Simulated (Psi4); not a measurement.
**CF4 (SMILES FC(F)(F)F) at B3LYP/6-31G(d) (Cartesian functions)**

What is the energy change on altering one bond length of CF4 at B3LYP/6-31G* (Cartesian functions)? 

Program for the calculation: Psi4 1.11.

3 further runs of the same task are left out: 2 that didn't finish, 1 set aside as unsound or not needed.

**Experimental background.**

Reference works give the enthalpy of formation of the gas from the elements as −933.03 kJ/mol under standard conditions [1] and as −933.2 kJ/mol [2]; a compiled value for 0 K is −927.9 kJ/mol [3]. The last is the closest to a calculated reaction energy, but it still contains zero-point motion. That of the molecule amounts to roughly 45 kJ/mol and is offset only in part by that of the elements.

The mean static polarisability, from the dielectric constant, is compiled as 4.270 × 10⁻⁴⁰ C² m² J⁻¹ [5]. A compiled polarisability volume of 38.38 × 10⁻²⁵ cm³ [6] is the same quantity in other units, and the two agree. A dielectric measurement also takes in the vibrational polarisation, which is large for the strongly polar C–F bonds, so a purely electronic polarisability at fixed nuclei lies lower.

The compiled proton affinity is 529.3 kJ/mol [4]. X-ray photoelectron spectroscopy of the free molecule gave a C 1s binding energy of 301.8 ± 0.2 eV, a compiled value from work of 1970 [7].

Two values are less secure. The compiled F 1s binding energy, 695.0 ± 0.2 eV by the same technique [7], is an old one and lies somewhat below later determinations. The first ionisation energy is compiled as 16.0 eV [8], but CF₄⁺ dissociates promptly to CF₃⁺ and F, so this figure is unsuitable for comparison with an adiabatic energy.

Sources

[1] a printed reference work, on standard thermodynamic data of inorganic and organic substances
[2] a printed reference work, on thermochemical and physical properties of inorganic compounds
[3] a printed reference work, on standard thermodynamic properties of substances
[4] a printed reference work, on gas-phase proton affinities of small molecules
[5] a printed reference work, on molecular polarisabilities and hyperpolarisabilities of small molecules
[6] a printed reference work, on physical properties of adsorbate gases and vapors
[7] a printed reference work, on core-level binding energies of small gas molecules
[8] a printed reference work, on ionization and energy loss in detector gases

The runs below aren't set against these values.

**1. The structure to begin with**

CF4 has 5 atoms, charge 0, and is taken as a singlet. As SMILES, `FC(F)(F)F`. The shape is that of a PBE0-D4/def2-TZVP optimisation.

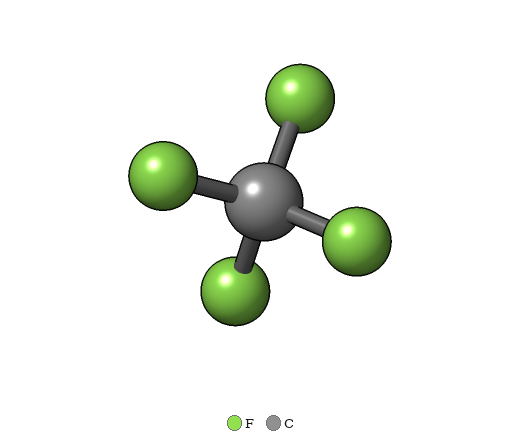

Viewed from a chosen angle; fluorine green, carbon grey.

**2. The energy at B3LYP/6-31G(d) (Cartesian functions)**

The input, cf4.json:

```json
{
 "schema_name": "qcschema_input",
 "schema_version": 1,
 "molecule": {
  "schema_name": "qcschema_molecule",
  "schema_version": 2,
  "symbols": ["F", "C", "F", "F", "F"],
  "geometry": [-1.60645618, 0.04781007, 1.869884, 0.01889726, -0.02777897, -0.01568473, 2.18735799, -0.94731971, 0.79387394, -0.87683292, -1.48532473, -1.82585338, 0.37152016, 2.27334053, -0.90083244],
  "molecular_charge": 0,
  "molecular_multiplicity": 1,
  "fix_symmetry": "c1"
 },
 "driver": "energy",
 "model": {
  "method": "b3lyp",
  "basis": "6-31G*"
 },
 "keywords": {
  "reference": "rks",
  "puream": false,
  "e_convergence": 1e-09,
  "d_convergence": 1e-08,
  "scf_type": "pk",
  "dft_radial_points": 99,
  "dft_spherical_points": 590,
  "scf_properties": ["MULLIKEN_CHARGES", "DIPOLE", "WIBERG_LOWDIN_INDICES"]
 }
}
```

Launch:

```sh
$ psi4 --qcschema cf4.json -n 1 --memory 1600MB
```

stdout:

```text
Psi4 1.11 release

   => Loading Basis Set <=

    Name: 6-31G*
    Role: ORBITAL
    Keyword: BASIS

         ---------------------------------------------------------
                                   SCF
                              RKS Reference
                        1 Threads,   1525 MiB Core
         ---------------------------------------------------------

  ==> Geometry <==

    Molecular point group: c1
    Full point group: C1

    Geometry (in Bohr), charge = 0, multiplicity = 1:

       Center              X                  Y                   Z               Mass
    ------------   -----------------  -----------------  -----------------  -----------------
         F           -1.625353442159     0.075670644065     1.885609527714    18.998403162730
         C           -0.000000002159     0.000081604065     0.000040797714    12.000000000000
         F            2.168460727841    -0.919459135935     0.809599467714    18.998403162730
         F           -0.895730182159    -1.457464155935    -1.810127852286    18.998403162730
         F            0.352622897841     2.301201104065    -0.885106912286    18.998403162730

  Running in c1 symmetry.

  Rotational constants: A =      0.19156  B =      0.19156  C =      0.19155 [cm^-1]
  Rotational constants: A =   5742.87692  B =   5742.72500  C =   5742.60714 [MHz]
  Nuclear repulsion =  206.220055342122379

  Charge       = 0
  Multiplicity = 1
  Electrons    = 42
  Nalpha       = 21
  Nbeta        = 21

  ==> Algorithm <==

  SCF Algorithm Type is PK.
  DIIS enabled.
  MOM disabled.
  Fractional occupation disabled.
  Guess Type is SAD.
  Energy threshold   = 1.00e-09
  Density threshold  = 1.00e-08
  Integral threshold = 1.00e-12

  ==> Primary Basis <==

  Basis Set: 6-31G*
    Blend: 6-31G*
    Number of shells: 30
    Number of basis functions: 75
    Number of Cartesian functions: 75
    Spherical Harmonics?: false
    Max angular momentum: 2

  ==> DFT Potential <==

   => LibXC <=

    Version 7.1.2

   => Composite Functional: B3LYP <=

    B3LYP Hyb-GGA Exchange-Correlation Functional

    Deriv               =              1
    GGA                 =           TRUE
    Meta                =          FALSE

    Exchange Hybrid     =           TRUE
    MP2 Hybrid          =          FALSE

   => Exchange Functionals <=

    0.0800   Slater exchange
    0.7200         Becke 88

   => Exact (HF) Exchange <=

    0.2000               HF

   => Correlation Functionals <=

    0.1900   Vosko, Wilk & Nusair (VWN5_RPA)
    0.8100   Lee, Yang & Parr

   => LibXC Density Thresholds  <==

    XC_HYB_GGA_XC_B3LYP:  1.00E-15

   => Molecular Quadrature <=

    Radial Scheme          =       TREUTLER
    Pruning Scheme         =           NONE
    Nuclear Scheme         =       TREUTLER

    Blocking Scheme        =         OCTREE
    BS radius alpha        =              1
    Pruning alpha          =              1
    Radial Points          =             99
    Spherical Points       =            590
    Total Points           =         278613
    Total Blocks           =           2081
    Max Points             =            256
    Max Functions          =             73
    Weights Tolerance      =       1.00E-15

  ==> Integral Setup <==

  Using in-core PK algorithm.
   Calculation information:
      Number of atoms:                   5
      Number of AO shells:              30
      Number of primitives:             75
      Number of atomic orbitals:        75
      Number of basis functions:        75

      Integral cutoff                 1.00e-12
      Number of threads:                 1

  Performing in-core PK
  Using 8125350 doubles for integral storage.
  We computed 104148 shell quartets total.
  Whereas there are 108345 unique shell quartets.

  ==> DiskJK: Disk-Based J/K Matrices <==

    J tasked:                  Yes
    K tasked:                  Yes
    wK tasked:                  No
    Memory [MiB]:              595
    Schwarz Cutoff:          1E-12

  Cached 100.0% of DFT collocation blocks in 0.536 [GiB].

  Minimum eigenvalue in the overlap matrix is 1.8245820943E-03.
  Reciprocal condition number of the overlap matrix is 2.9668719733E-04.
    Using symmetric orthogonalization.

  ==> Pre-Iterations <==

  SCF Guess: Superposition of Atomic Densities via on-the-fly atomic UHF (no occupation information).

   -------------------------
    Irrep   Nso     Nmo
   -------------------------
     A         75      75
   -------------------------
    Total      75      75
   -------------------------

  ==> Iterations <==

                        Total Energy        Delta E     RMS |[F,P]|

   @RKS iter SAD:  -437.33747386520230   -4.37337e+02   0.00000e+00
   @RKS iter   1:  -437.37796103178317   -4.04872e-02   7.61895e-03 ADIIS/DIIS
   @RKS iter   2:  -437.27147324993604    1.06488e-01   1.10685e-02 ADIIS/DIIS
   @RKS iter   3:  -437.47548085266294   -2.04008e-01   3.61120e-04 ADIIS/DIIS
   @RKS iter   4:  -437.47570397798540   -2.23125e-04   9.30897e-05 DIIS
   @RKS iter   5:  -437.47572254685144   -1.85689e-05   7.45620e-06 DIIS
   @RKS iter   6:  -437.47572264274822   -9.58968e-08   4.04485e-07 DIIS
   @RKS iter   7:  -437.47572264310656   -3.58341e-10   2.06705e-07 DIIS
   @RKS iter   8:  -437.47572264317677   -7.02016e-11   3.56280e-08 DIIS
   @RKS iter   9:  -437.47572264317984   -3.06954e-12   3.01609e-10 DIIS
  Energy and wave function converged.

  ==> Post-Iterations <==

   Electrons on quadrature grid:
      Ntotal   =   42.0000003682 ; deviation = 3.682e-07

    Orbital Energies [Eh]
    ---------------------

    Doubly Occupied:

       1A    -24.755832     2A    -24.755830     3A    -24.755814
       4A    -24.755797     5A    -10.520835     6A     -1.375443
       7A     -1.258014     8A     -1.257994     9A     -1.257969
      10A     -0.725428    11A     -0.635341    12A     -0.635334
      13A     -0.635326    14A     -0.498511    15A     -0.498507
      16A     -0.472698    17A     -0.472693    18A     -0.472688
      19A     -0.427846    20A     -0.427836    21A     -0.427831

    Virtual:

      22A      0.196524    23A      0.200308    24A      0.200337
      25A      0.200371    26A      0.469379    27A      0.469387
      28A      0.469391    29A      0.480769    30A      0.999162
      31A      0.999169    32A      1.038988    33A      1.038995
      34A      1.039009    35A      1.120115    36A      1.300745
      37A      1.300753    38A      1.300757    39A      1.317036
      40A      1.317042    41A      1.369311    42A      1.369327
      43A      1.369341    44A      1.540845    45A      1.540898
      46A      1.540904    47A      1.803534    48A      1.803540
      49A      1.803551    50A      1.825004    51A      1.825014
      52A      1.931506    53A      1.931529    54A      1.931563
      55A      1.951637    56A      1.951690    57A      1.951705
      58A      2.050500    59A      2.050533    60A      2.050559
      61A      2.285316    62A      2.559876    63A      2.559974
      64A      2.560009    65A      2.801612    66A      2.801618
      67A      2.995601    68A      3.039558    69A      3.039580
      70A      3.039596    71A      4.300445    72A      4.300562
      73A      4.300634    74A      4.327022    75A      5.831949

    Final Occupation by Irrep:
              A
    DOCC [    21 ]
    NA   [    21 ]
    NB   [    21 ]

  @RKS Final Energy:  -437.47572264317984

   => Energetics <=

    Nuclear Repulsion Energy =            206.2200553421223788
    One-Electron Energy =               -1017.9218079994199115
    Two-Electron Energy =                 412.4737623757181950
    DFT Exchange-Correlation Energy =     -38.2477323616004909
    Empirical Dispersion Energy =           0.0000000000000000
    VV10 Nonlocal Energy =                  0.0000000000000000
    Total Energy =                       -437.4757226431798358

Computation Completed

Properties will be evaluated at   0.000000,   0.000000,   0.000000 [a0]

Properties computed using the SCF density matrix

 Multipole Moments:

 ------------------------------------------------------------------------------------
     Multipole            Electronic (a.u.)      Nuclear  (a.u.)        Total (a.u.)
 ------------------------------------------------------------------------------------

 L = 1.  Multiply by 2.5417464519 to convert [e a0] to [Debye]
 Dipole X            :         -0.0000074           -0.0000000           -0.0000074
 Dipole Y            :          0.0001349            0.0000257            0.0001607
 Dipole Z            :          0.0000923            0.0000129            0.0001052
 Magnitude           :                                                    0.0001922

 ------------------------------------------------------------------------------------
  Mulliken Charges: (a.u.)
   Center  Symbol    Alpha    Beta     Spin     Total
       1     F     4.61669  4.61669  0.00000 -0.23338
       2     C     2.53319  2.53319  0.00000  0.93362
       3     F     4.61671  4.61671  0.00000 -0.23341
       4     F     4.61672  4.61672  0.00000 -0.23344
       5     F     4.61669  4.61669  0.00000 -0.23338

   Total alpha = 21.00000, Total beta = 21.00000, Total charge =  0.00000

  Wiberg Bond Indices using Orthogonal Lowdin Orbitals:

  Irrep: 1 Size: 5 x 5

                 1                   2                   3                   4                   5

    1     0.00000000000000     1.24511675692546     0.07561144645551     0.07551841051375     0.07363899667161
    2     1.24511675692546     0.00000000000000     1.24445655796124     1.24537136790824     1.24394536549131
    3     0.07561144645551     1.24445655796124     0.00000000000000     0.07446497405314     0.07401638064882
    4     0.07551841051375     1.24537136790824     0.07446497405314     0.00000000000000     0.07545758528461
    5     0.07363899667161     1.24394536549131     0.07401638064882     0.07545758528461     0.00000000000000

  Atomic Valences:

 #  #
 Irrep: 1
      1:    1.469885610566330
      2:    4.978890048286248
      3:    1.468549359118709
      4:    1.470812337759738
      5:    1.467058328096344

	total time  =         10 seconds =       0.17 minutes

    Psi4 run time: 0:00:09.61
```

The result, in JSON:

```text
{
 "driver": "energy",
 "model": {
  "method": "b3lyp",
  "basis": "6-31G*"
 },
 "success": true,
 "return_result": -437.47572264317984,
 "properties": {
  "calcinfo_nbasis": 75,
  "calcinfo_nmo": 75,
  "calcinfo_nalpha": 21,
  "calcinfo_nbeta": 21,
  "calcinfo_natom": 5,
  "nuclear_repulsion_energy": 206.22005534212238,
  "return_energy": -437.47572264317984,
  "scf_one_electron_energy": -1017.9218079994199,
  "scf_two_electron_energy": 412.4737623757182,
  "scf_xc_energy": -38.24773236160049,
  "scf_dipole_moment": [-7.4220381637984945e-06, 0.00016065573052027882, 0.00010518172523332758],
  "scf_total_energy": -437.47572264317984,
  "scf_iterations": 9
 }
}
```

Run time: 11 s. Hardware: 1 thread of AMD EPYC 7R43 (Zen 3), shared host; peak memory 0.82 GiB.

(Continued in part 2 of 2.)
